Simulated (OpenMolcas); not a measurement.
# A workflow on C2H2O2 (glyoxal)

We compute a single-point energy (HF/ANO-XS-MB), then a single-point energy (CASSCF(4,4)/ANO-XS-VDZ), then the energy (CASPT2(4,4)/ANO-XS-VDZ) of C2H2O2 (glyoxal). 

The results are computed with OpenMolcas 26.06.

**Experimental background.**

The structural and thermochemical values given here for gaseous glyoxal are compiled in reference works.

Electron diffraction combined with ultraviolet spectroscopic data gives $r_g$ bond lengths of $1.526 \pm 0.003$ Å for C–C, $1.212 \pm 0.002$ Å for C=O and $1.132 \pm 0.008$ Å for C–H [1]. The accompanying angles are $121.2 \pm 0.2^\circ$ for C–C=O and $112.2 \pm 1.7^\circ$ for H–C–C [1].

Ultraviolet spectroscopy gives a C–H length $r_0$ of $1.109 \pm 0.008$ Å in the ground state $X\,^1A_g$ and $1.115 \pm 0.01$ Å in the excited state $A\,^1A_u$ [1]. The two states thus agree within their uncertainties. The ground-state $r_0$ is 0.023 Å shorter than $r_g$, and the different definitions probably account for much of this: $r_g$ is a thermal average of the internuclear distance, whereas $r_0$ is an effective length derived from ground-state rotational constants. Anharmonic stretching makes the C–H $r_g$ longer than the equilibrium distance by roughly 0.02 Å.

The standard enthalpy of formation of the gas from the elements is $-212$ kJ/mol [2]. A comparison with electronic energies requires thermal terms and the zero-point energy, which is roughly 90 kJ/mol for the molecule and is partly offset by that of the elements.

Sources

[1] a printed reference work, on structures of free polyatomic molecules
[2] a printed reference work, on standard thermodynamic properties of inorganic and organic substances

The runs below aren't set against these values.

## (1) The system as given

C2H2O2 has 6 atoms, charge 0, and is taken as a singlet. SMILES: `O=CC=O`. The shape is that of a PBE0-D4/def2-TZVP optimisation. This is one conformer, not always the lowest.

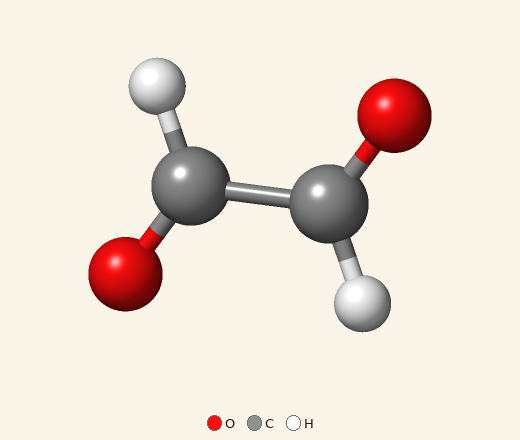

Viewed from a chosen angle; oxygen red, carbon grey, hydrogen white.

## (2) A single-point energy at HF/ANO-XS-MB (DKH2) (run 1)

Contents of mol.xyz:

```xyz
6

O      1.138970    -0.294510    -1.255700
C      0.523200     0.330160    -0.440590
C     -0.523400    -0.330110     0.440390
O     -1.136970     0.293940     1.257630
H      0.661710     1.415330    -0.264310
H     -0.663500    -1.414820     0.262570
```

Contents of step1.inp:

```
>>> EXPORT MOLCAS_PRINT=2

&GATEWAY
 Coord
 mol.xyz
 Basis
 ANO-XS-MB
 Group
 NoSym

&SEWARD
 Relativistic
 R02E00

&SCF
 PrOrbitals
 1 1
```

Command:

```bash
$ export MOLCAS_MEM=1860
$ pymolcas step1.inp > step1.log
```

Standard output:

```text
--- Start Module: gateway ---
[...]
--- Stop Module: gateway /rc=_RC_ALL_IS_WELL_ ---
--- Start Module: seward ---
[...]
      Basis functions           22
--- Stop Module: seward /rc=_RC_ALL_IS_WELL_ ---
--- Start Module: scf ---
[...]
       Convergence after  10 Iterations
[...]
::    Total SCF energy                               -226.1947807801
[...]
      Total spin, S                                     0.0000000000
[...]
      Total electronic charge=   30.000000
      Total            charge=   -0.000000
[...]
      Dipole Moment (debye):
      Origin of the operator (angstrom)=    0.0005   -0.0001    0.0005
                   X= -4.6747E-03               Y=  1.3225E-03               Z= -4.5186E-03           Total=  6.6347E-03
      Quadrupole Moment (debye*angstrom):
[...]
--- Stop Module: scf /rc=_RC_ALL_IS_WELL_ ---
[...]
```

Run time: 1.7 s. Hardware: 1 thread of Arm Neoverse V1, shared host; peak memory 0.37 GiB.

## (3) The energy at CASSCF(4,4)/ANO-XS-VDZ (DKH2, RICD fitting) (run 2)

mol.xyz is that of step 2.

Contents of step2.inp:

```
* C2H2O2 CASSCF

&gateway
 coord=mol.xyz
 basis=ANO-XS-MB
 group=NoSym

&seward
 relativistic=R02E00

&rasscf
 fileorb=$CurrDir/step1.ScfOrb
 alter=2
 1 12 14
 1 13 15
 spin=1
 nactel=4 0 0
 inactive=13
 ras2=4
 orblisting=Nothing
>>> COPY $Project.RunFile RUNFIL1
>>> COPY $Project.RasOrb INPORB

&gateway
 coord=mol.xyz
 basis=ANO-XS-VDZ
 group=NoSym
 ricd

&seward
 relativistic=R02E00
>>> COPY $Project.RunFile RUNFIL2

&expbas

&rasscf
 fileorb=$Project.ExpOrb
 spin=1
 nactel=4 0 0
 inactive=13
 ras2=4
 orblisting=Nothing
 orbappear=Compact
```

Command:

```bash
$ export MOLCAS_MEM=1860
$ pymolcas step2.inp > step2.log
```

Standard output:

```text
--- Start Module: gateway ---
[...]
--- Stop Module: gateway /rc=_RC_ALL_IS_WELL_ ---
[...]
      Basis functions           22
[...]
      Number of active orbitals                  4
[...]
      Spin quantum number                      0.0
[...]
      Active orbitals                            4
[...]
      Number of CSFs                            20
[...]
      Number of root(s) required                 1
[...]
      Convergence after 15 iterations
[...]
      printout of CI-coefficients larger than  0.05 for root  1
      energy=    -226.268783
      conf/sym  1111     Coeff  Weight
             1  2200   0.94938 0.90133
             6  2020  -0.17057 0.02909
             8  2002  -0.08275 0.00685
            10  udud   0.20704 0.04287
            12  0220  -0.10465 0.01095
            14  0202  -0.07805 0.00609
      Natural orbitals and occupation numbers for root  1
      sym 1:   1.918030   1.880224   0.127973   0.073773
      ************************************************************************************************************************
      *                                                    Final results                                                     *
[...]
::    RASSCF root number  1 Total energy:   -226.26878263
[...]
      Basis functions           40
[...]
--- Start Module: expbas ---
[...]
--- Stop Module: expbas /rc=_RC_ALL_IS_WELL_ ---
--- Start Module: rasscf ---
[...]
      Convergence after 28 iterations
[...]
      Natural orbitals and occupation numbers for root  1
      sym 1:   1.919682   1.888940   0.121837   0.069541
      ************************************************************************************************************************
      *                                                    Final results                                                     *
[...]
::    RASSCF root number  1 Total energy:   -226.68872164
[...]
      Total electronic charge=   30.000000
      Total            charge=   -0.000000
[...]
      Dipole Moment (debye):
      Origin of the operator (angstrom)=    0.0005   -0.0001    0.0005
                   X= -4.2406E-03               Y=  1.1848E-03               Z= -4.0974E-03           Total=  6.0146E-03
      Quadrupole Moment (debye*angstrom):
[...]
--- Stop Module: rasscf /rc=_RC_ALL_IS_WELL_ ---
[...]
```

Run time: 4.5 s. Hardware: 1 thread of Arm Neoverse V1, shared host; peak memory 0.37 GiB.

## (4) The energy at CASPT2(4,4)/ANO-XS-VDZ (DKH2, RICD fitting, ipea shift 0.25 Eh, pt2 variant SS) (run 3)

mol.xyz is that of step 3.

Contents of step3.input:

```
* C2H2O2 CASPT2
&GATEWAY
COORD = mol.xyz
BASIS = ANO-XS-VDZ
GROUP = NoSym
RICD
&SEWARD
RELATIVISTIC = R02E00
&RASSCF
FILEORB = $CurrDir/step2.RasOrb
SPIN = 1
NACTEL = 4 0 0
INACTIVE = 13
RAS2 = 4
ORBLISTING = Nothing
ORBAPPEAR = Compact
&CASPT2
IMAGINARY = 0.2
```

Command:

```bash
$ export MOLCAS_MEM=1860
$ pymolcas step3.input > step3.log
```

Standard output:

```text
--- Start Module: gateway ---
[...]
--- Stop Module: gateway /rc=_RC_ALL_IS_WELL_ ---
[...]
      Basis functions           40
[...]
--- Start Module: rasscf ---
[...]
      Number of active orbitals                  4
[...]
      Spin quantum number                      0.0
[...]
      Active orbitals                            4
[...]
      Number of CSFs                            20
[...]
      Number of root(s) required                 1
[...]
      Convergence after  4 iterations
[...]
      printout of CI-coefficients larger than  0.05 for root  1
      energy=    -226.688722
      conf/sym  1111     Coeff  Weight
             1  2200  -0.95199 0.90629
             6  2020   0.16309 0.02660
             8  2002   0.07886 0.00622
            10  udud  -0.20246 0.04099
            12  0220   0.10775 0.01161
            14  0202   0.07640 0.00584
      Natural orbitals and occupation numbers for root  1
      sym 1:   1.919683   1.888941   0.121836   0.069540
      ************************************************************************************************************************
      *                                                    Final results                                                     *
[...]
::    RASSCF root number  1 Total energy:   -226.68872164
[...]
      Total electronic charge=   30.000000
      Total            charge=   -0.000000
[...]
      Dipole Moment (debye):
      Origin of the operator (angstrom)=    0.0005   -0.0001    0.0005
                   X= -4.2402E-03               Y=  1.1840E-03               Z= -4.0964E-03           Total=  6.0135E-03
      Quadrupole Moment (debye*angstrom):
[...]
--- Stop Module: rasscf /rc=_RC_ALL_IS_WELL_ ---
--- Start Module: caspt2 ---
[...]
      E2 (Variational):          -0.3233549301
      Total energy:            -227.0120765740
[...]
      Reference weight:           0.90154
[...]
::    CASPT2 Root  1     Total energy:   -227.01207657
[...]
--- Stop Module: caspt2 /rc=_RC_ALL_IS_WELL_ ---
[...]
```

Run time: 2 s. Hardware: 1 thread of Arm Neoverse V1, shared host; peak memory 0.083 GiB.

## (5) Outcome

```
                                                     quantity          value
                            run 1, HF/ANO-XS-MB: total energy  -226.19478 Eh
                           run 1, HF/ANO-XS-MB: dipole moment         0.01 D
                             run 1, HF/ANO-XS-MB: HOMO energy      -14.36 eV
                             run 1, HF/ANO-XS-MB: LUMO energy       -1.23 eV
                           run 1, HF/ANO-XS-MB: HOMO–LUMO gap       13.13 eV
                  run 2, CASSCF(4,4)/ANO-XS-VDZ: total energy  -226.68872 Eh
run 2, CASSCF(4,4)/ANO-XS-VDZ: dipole moment (CASSCF density)         0.01 D
                  run 3, CASPT2(4,4)/ANO-XS-VDZ: total energy  -227.01208 Eh
run 3, CASPT2(4,4)/ANO-XS-VDZ: dipole moment (CASSCF density)         0.01 D
```

In words: Mulliken charges (run 3, CASPT2(4,4)/ANO-XS-VDZ) of the CASSCF density run from -0.28 on O1 to +0.18 on H5; they depend strongly on the basis.
